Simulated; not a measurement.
**One shape, several levels: MgF2 (SMILES [F][Mg][F])**

Aim: a comparison of 6 runs (HF/STO-3G, UHF/STO-3G, B3LYP/STO-3G, UB3LYP/STO-3G, UPBE0/STO-3G, UMP2/STO-3G) of MgF2. 

The results are computed with an electronic-structure code.

49 further runs of the same task are left out: 5 that didn't finish, 44 set aside as unsound or not needed.

**Experimental background.**

All the values below are compiled ones from reference works, and they serve as general checks rather than fine tests.

The standard enthalpy of formation of the gas from the elements is given as −723.5 kJ/mol [1]. An older compiled value, −182.9 kcal/mol at 298.15 K [2], is about 40 kJ/mol more negative. The first is the better reference, since it lies close to the modern value of about −174 kcal/mol and the second does not.

The mean Mg–F bond energy is listed as 131.3 kcal/mol [5]. This is half the energy of separating the molecule into atoms, not the energy needed to remove the first fluorine. It is also an old figure, some 8 kcal/mol above what modern thermochemistry gives.

The Mg–F bond length is 177 pm in the isolated molecule [6], an older value from electron diffraction at high temperature. It is suited only to a check to within a few picometres, and thermal motion makes it longer than the calculated equilibrium distance.

Two sets of vibrational frequencies refer to molecules held in a matrix. One, listed for a linear molecule, has the symmetric stretch at 550, the bend at 249 and the antisymmetric stretch at 842 cm⁻¹ [3]. The other, listed for a bent molecule, has 477, 240 and 840 cm⁻¹ [4]. The bent geometry, the 477 cm⁻¹ assignment and the assignment of the bend have all been disputed, so the antisymmetric stretch is the most useful of the three for comparison. Anharmonicity and the interaction with the matrix both tend to place its observed band below the harmonic frequency calculated for the free molecule.

Sources

[1] a printed reference work, on thermodynamic data and electrode potentials of magnesium compounds
[2] a printed reference work, on thermodynamic tables of gaseous halides and elements
[3] a printed reference work, on vibrational frequencies of triatomic metal halide molecules
[4] a printed reference work, on vibrational frequencies of triatomic metal halides
[5] a printed reference work, on polar covalence and bond energies of gaseous halides
[6] a printed reference work, on bonding and geometry of period 3 fluorides

The runs below aren't set against these values.

### 1 Starting point

MgF2: 3 atoms, total charge 0, spin state singlet. SMILES: `[F][Mg][F]`. The F3–Mg2 distance was set to 2.182 Å, away from the relaxed value.

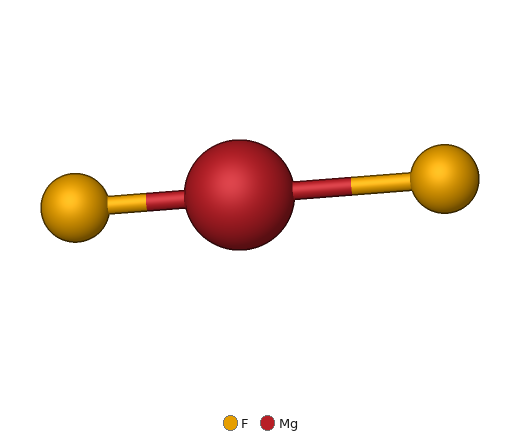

The structure, seen from a chosen angle (fluorine amber, magnesium red).

### 2 A single-point energy at HF/STO-3G (run 1)

Contents of molecule.yaml:

```yaml
crystal:
  periodic: [false, false, false]
  atoms:
    - {symbol: F, position_ang: [-1.767592, 0.923909, -0.874883]}
    - {symbol: Mg, position_ang: [-0.356392, 0.167509, -0.178483]}
    - {symbol: F, position_ang: [1.407500, -0.778000, 0.691900]}
basis:
  gaussian:
    orbitals: STO-3G
hamiltonian:
  xc: hf
accuracy: high
```

On the command line:

```
dft run molecule.yaml --threads 1 --pin off --max-ram 2610MiB --events-out events.jsonl --progress --plain --runs-dir runs
```

Log:

```text
Warning: RAYON_NUM_THREADS=1 ignored (pool sized by the plan → 1); use --threads N
Functional definition: HF
  name "HF"
  exchange = exact_x
  correlation = 0
318 factors; integrals over basis functions are off by at most 2.7e-7 eV
mean field evaluation 1: about -10693.6997 eV, gradient 2.7e1 eV
mean field evaluation 2: about -10693.7183 eV, gradient 2.7e1 eV
mean field evaluation 4: about -10697.8450 eV, gradient 1.2e0 eV
mean field evaluation 8: about -10697.8486 eV, gradient 9.8e-4 eV
mean field -10697.84861918 eV, -393.1386854927 hartree, gradient 1.3e-8 eV, S^2 0.000000; 0 other end points of the search recorded, 0 dependent functions left out
reference -10697.84861918 eV, -393.1386854927 hartree; 15, 15 occupied and 4, 4 virtual orbitals, 318 factors
Total energy: -10697.84861918 eV, -393.1386854927 hartree
```

Run time: 0.12 s. Hardware: 1 thread of AMD EPYC 7R43 (Zen 3), shared host.

### 3 A single-point energy at UHF/STO-3G (run 2)

Contents of run.yaml:

```yaml
crystal:
  periodic: [false, false, false]
  atoms:
    - symbol: F
      position_ang: [-1.767592, 0.923909, -0.874883]
    - symbol: Mg
      position_ang: [-0.356392, 0.167509, -0.178483]
    - symbol: F
      position_ang: [1.407500, -0.778000, 0.691900]
basis:
  gaussian:
    orbitals: STO-3G
magnetization:
  spin_polarized: true
  initial_magnetization: 0
hamiltonian:
  xc: hf
accuracy: high
```

On the command line:

```
dft run run.yaml --threads 1 --pin off --max-ram 2610MiB --events-out events.jsonl --progress --plain --runs-dir runs
```

Log:

```text
Warning: RAYON_NUM_THREADS=1 ignored (pool sized by the plan → 1); use --threads N
Functional definition: HF
  name "HF"
  exchange = exact_x
  correlation = 0
318 factors; integrals over basis functions are off by at most 2.7e-7 eV
mean field evaluation 1: about -10693.6997 eV, gradient 1.9e1 eV
mean field evaluation 2: about -10693.7183 eV, gradient 1.9e1 eV
mean field evaluation 4: about -10697.8450 eV, gradient 8.4e-1 eV
mean field evaluation 8: about -10697.8486 eV, gradient 7.3e-4 eV
mean field evaluation 16: about -10697.9735 eV, gradient 5.3e-2 eV
mean field evaluation 32: about -10697.9709 eV, gradient 1.7e-8 eV
mean field -10697.97093858 eV, -393.1431806478 hartree, gradient 1.7e-8 eV, S^2 0.304207; 1 other end points of the search recorded, 0 dependent functions left out
reference -10697.97093858 eV, -393.1431806478 hartree; 15, 15 occupied and 4, 4 virtual orbitals, 318 factors
Total energy: -10697.97093858 eV, -393.1431806478 hartree
```

It took 0.18 s on 1 thread of AMD EPYC 7R43 (Zen 3), shared host.

### 4 The energy at B3LYP/STO-3G (run 3)

Contents of in.yaml:

```yaml
basis:
  gaussian:
    orbitals: STO-3G
crystal:
  periodic: [false, false, false]
  atoms:
    - symbol: F
      position_ang: [-1.767592, 0.923909, -0.874883]
    - symbol: Mg
      position_ang: [-0.356392, 0.167509, -0.178483]
    - symbol: F
      position_ang: [1.407500, -0.778000, 0.691900]
hamiltonian:
  xc: {name: B3LYP}
accuracy: high
```

On the command line:

```
dft run in.yaml --threads 1 --pin off --max-ram 2610MiB --events-out events.jsonl --progress --plain --runs-dir runs
```

Log:

```text
Warning: RAYON_NUM_THREADS=1 ignored (pool sized by the plan → 1); use --threads N
Functional definition: B3LYP
  name "B3LYP"
  parameter a0 = 0.2
  parameter ax = 0.72
  parameter ac = 0.81
  exchange = (1 - a0 - ax)*slater_x + ax*b88_x + a0*exact_x
  correlation = (1 - ac)*vwn_rpa_c + ac*lyp_c
318 factors; integrals over basis functions are off by at most 2.7e-7 eV
mean field evaluation 1: about -10723.6754 eV, gradient 3.2e1 eV
mean field evaluation 2: about -10585.2202 eV, gradient 2.6e2 eV
mean field evaluation 4: about -10727.8521 eV, gradient 2.0e1 eV
mean field evaluation 8: about -10729.4886 eV, gradient 2.2e-1 eV
mean field evaluation 16: about -10729.4887 eV, gradient 1.4e-5 eV
mean field -10729.48869981 eV, -394.3014370095 hartree, gradient 1.5e-9 eV, S^2 0.000000; 0 other end points of the search recorded, 0 dependent functions left out
reference -10729.48872037 eV, -394.3014377649 hartree; 15, 15 occupied and 4, 4 virtual orbitals, 318 factors
Total energy: -10729.48872037 eV, -394.3014377649 hartree
```

Wall time 0.87 s (1 thread of AMD EPYC 7R43 (Zen 3), shared host); peak memory 0.11 GiB.

Runs 4 to 5 aren't shown in full; the table further down has their settings and results.

### 5 The energy at UMP2/STO-3G (run 6)

Contents of run.yaml:

```yaml
crystal:
  periodic: [false, false, false]
  atoms:
    - {symbol: F, position_ang: [-1.767592, 0.923909, -0.874883]}
    - {symbol: Mg, position_ang: [-0.356392, 0.167509, -0.178483]}
    - {symbol: F, position_ang: [1.407500, -0.778000, 0.691900]}
basis:
  gaussian: {orbitals: STO-3G}
magnetization: {spin_polarized: true}
correlation: {method: mp2, frozen_orbitals: {F: 1, Mg: 1}}
accuracy: high
```

On the command line:

```
dft run run.yaml --threads 1 --pin off --max-ram 2610MiB --events-out events.jsonl --progress --plain --runs-dir runs
```

Log, cut to the lines that bear on the results:

```text
Warning: RAYON_NUM_THREADS=1 ignored (pool sized by the plan → 1); use --threads N
Functional definition: HF
  name "HF"
[...]
318 factors; integrals over basis functions are off by at most 2.7e-7 eV
[...]
mean field -10697.97093858 eV, -393.1431806478 hartree, gradient 1.7e-8 eV, S^2 0.304207; 4 other end points of the search recorded, 0 dependent functions left out
3 core orbitals not correlated: weight in the atoms' cores, before any rotation towards them, 1.000 or more for the frozen orbitals, at most 0.000 for the correlated occupied ones
reference -10697.97093858 eV, -393.1431806478 hartree; 12, 12 occupied and 4, 4 virtual orbitals, 318 factors
second order -1.46817573 eV of doubles, -0.00000000 eV of singles
Total energy: -10699.43911432 eV, -393.1971351108 hartree
```

It took 0.24 s on 1 thread of AMD EPYC 7R43 (Zen 3), shared host.

### 6 The series

```
run          level  frozen core orbitals  energy (Eh)  wall time
  1      HF/STO-3G                     –  -393.138685     0.12 s
  2     UHF/STO-3G                     –  -393.143181     0.18 s
  3   B3LYP/STO-3G                     –  -394.301438     0.87 s
  4  UB3LYP/STO-3G                     –  -394.301438      1.4 s
  5   UPBE0/STO-3G                     –  -394.046798      1.6 s
  6    UMP2/STO-3G                     3  -393.197135     0.24 s
```

### 7 Outcome

```
                                          quantity          value
                               run 6: total energy  -393.19714 Eh
run 6: correlation energy (3 core orbitals frozen)      -54.0 mEh
          run 6: ⟨S²⟩ of the reference determinant          0.304
```

What this shows: Totals of different functionals can't be ranked against each other. In runs 1, 2, 3, 4, 5, 6 the basis is minimal, so the values are rough. Spin contamination of the reference: run 2 ⟨S²⟩ = 0.30, run 6 ⟨S²⟩ = 0.30. All runs together took 4.5 s, the longest 1.6 s.
